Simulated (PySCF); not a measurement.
**GeH4 (germane) at CAM-B3LYP/def2-TZVP**

What is the vertical ionisation energy of GeH4 (germane) at CAM-B3LYP/def2-TZVP? 

The results are computed with PySCF 2.14.0.

3 further runs of the same task are left out: 3 set aside as unsound or not needed. Runs told in other sessions of the task aren't counted.

**Experimental background.**

All the values below are taken from reference works and serve as general checks on a calculation rather than fine tests.

The Ge-H bond length of the tetrahedral molecule is given as 1.5251 Å, from infrared and Raman spectroscopy [2], and as 1.527 Å [1]. The two differ by about 0.002 Å, so either can serve as the reference for a computed geometry.

The fundamentals from vibrational spectroscopy are ν1 (a1) at 2106 cm⁻¹, ν2 (e) at 930.9 cm⁻¹, ν3 (t2) at 2113.6 cm⁻¹ and ν4 (t2) at 819.3 cm⁻¹ [3]. The antisymmetric stretch is also listed at 2114 cm⁻¹ [1]. In these older values the two stretches lie about 8 cm⁻¹ apart; later high-resolution work puts them closer still, within roughly 1 cm⁻¹, so their order is a poor test of a harmonic calculation. Against a static calculation, zero-point motion lengthens the bond by roughly 0.01 Å, and anharmonicity lowers the stretching fundamentals by roughly 80 cm⁻¹ from their harmonic values.

Soft X-ray absorption shows Ge 3p excitation lines at 124.7 and 129.7 eV [4]. These compare with energies of core-excited states, not with ground-state orbital energies.

The ⁷³Ge NMR shift is −283.7 ppm relative to Me4Ge [5], probably measured in the liquid or in solution rather than in the gas, so it is only a rough guide for the free molecule; a computed counterpart needs the shielding of both molecules at the same level of theory.

Two energies call for caution. The proton affinity, for formation of GeH5⁺, is 166.2 kcal/mol from work of 1980 [6]; it is tied to the scale of its time, and the later scale is higher. The first ionisation potential is listed as 11.33 eV [6], an old onset value well above the adiabatic threshold of about 10.5 eV from later photoionisation work, and it is not a sound reference for an adiabatic calculation.

Sources

[1] a printed reference work, on XH stretching frequencies of simple hydrides
[2] a printed reference work, on gas-phase molecular structures, bond lengths and angles
[3] a printed reference work, on vibrational frequencies of small polyatomic molecules
[4] a printed reference work, on synchrotron absorption and photoionization spectroscopy of molecules
[5] a printed reference work, on NMR chemical shifts of germanium, tin and lead
[6] a printed reference work, on gas-phase ion energetics and ionization potentials

The runs below aren't set against these values.

**1. The system as given**

GeH4 has 5 atoms, charge 0, and is taken as a singlet. SMILES: `[GeH4]`. Geometry: relaxed at PBE0-D4/def2-TZVP.

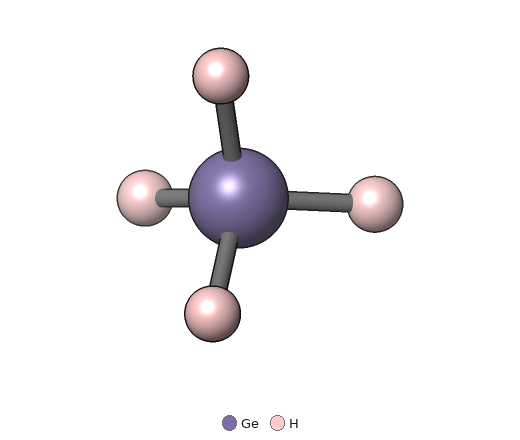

Viewed from a chosen angle; germanium purple, hydrogen pink.

**2. The energy at CAM-B3LYP/def2-TZVP**

Contents of job.py:

```python
from pyscf import gto, dft

molecule = gto.Mole()
molecule.atom = '''
Ge       0.000100       0.000100       0.000000
H        1.148100      -0.756300       0.680600
H       -1.238800      -0.030000       0.904200
H       -0.329200      -0.669100      -1.340600
H        0.419800       1.455400      -0.244100
'''
molecule.verbose = 3
molecule.basis = 'def2-tzvp'
molecule.max_memory = 1860
molecule.spin = 0
molecule.build()

myscf = dft.RKS(molecule, xc='cam-b3lyp')
myscf.conv_tol = 1e-10
myscf.grids.level = 5
myscf.kernel()
if not myscf.converged:
    myscf = myscf.newton().run(myscf.mo_coeff, myscf.mo_occ)

e_final = myscf.e_tot
print('E = %.10f Eh' % e_final)
```

Launch:

```
$ OMP_NUM_THREADS=1 python job.py
```

The log of the run:

```text
converged SCF energy = -2079.50598054317
E = -2079.5059805432 Eh
```

Wall time 14 s (1 thread of Arm Neoverse V1, shared host); peak memory 0.35 GiB.

**3. The doublet cation at the same level**

Contents of job.py:

```python
from pyscf import gto, dft

system = gto.Mole()
system.atom = '''
Ge   0.000100   0.000100   0.000000
H    1.148100  -0.756300   0.680600
H   -1.238800  -0.030000   0.904200
H   -0.329200  -0.669100  -1.340600
H    0.419800   1.455400  -0.244100
'''
system.charge = 1
system.spin = 1
system.max_memory = 1860
system.basis = 'def2-tzvp'
system.verbose = 3
system.build()

mf = dft.UKS(system, xc='cam-b3lyp')
mf.grids.level = 5
mf.conv_tol = 1e-10
mf.kernel()
if not mf.converged:
    mf = mf.newton().run(mf.mo_coeff, mf.mo_occ)

e_final = mf.e_tot
print('Final energy', e_final)
```

Launch:

```
$ OMP_NUM_THREADS=1 python job.py
```

The log of the run:

```text
converged SCF energy = -2079.04999625427  <S^2> = 0.75610077  2S+1 = 2.0060915
Final energy -2079.049996254273
```

It took 53 s on 1 thread of Arm Neoverse V1, shared host; peak memory 0.36 GiB.

**4. Results**

At CAM-B3LYP/def2-TZVP:

| quantity | value |
| --- | --- |
| singlet GeH4: total energy | -2079.50598 Eh |
| singlet GeH4: dipole moment | 0.00 D |
| singlet GeH4: HOMO energy | -11.07 eV |
| singlet GeH4: LUMO energy | 1.94 eV |
| singlet GeH4: HOMO–LUMO gap | 13.01 eV |
| doublet cation: total energy | -2079.05000 Eh |
| doublet cation: HOMO energy (highest over α and β) | -17.86 eV |
| doublet cation: LUMO energy (lowest over α and β) | -13.72 eV |
| doublet cation: ⟨S²⟩ | 0.756 |
| vertical ionisation energy (to the doublet cation) | 12.408 eV |

**Reading.** Removing an electron at fixed nuclei costs 12.41 eV (286 kcal/mol). The negative HOMO energy of the first species, 11.07 eV, lies 1.34 eV below that difference. Mulliken charges (doublet cation) run from +0.14 on Ge1 to +0.34 on H3.
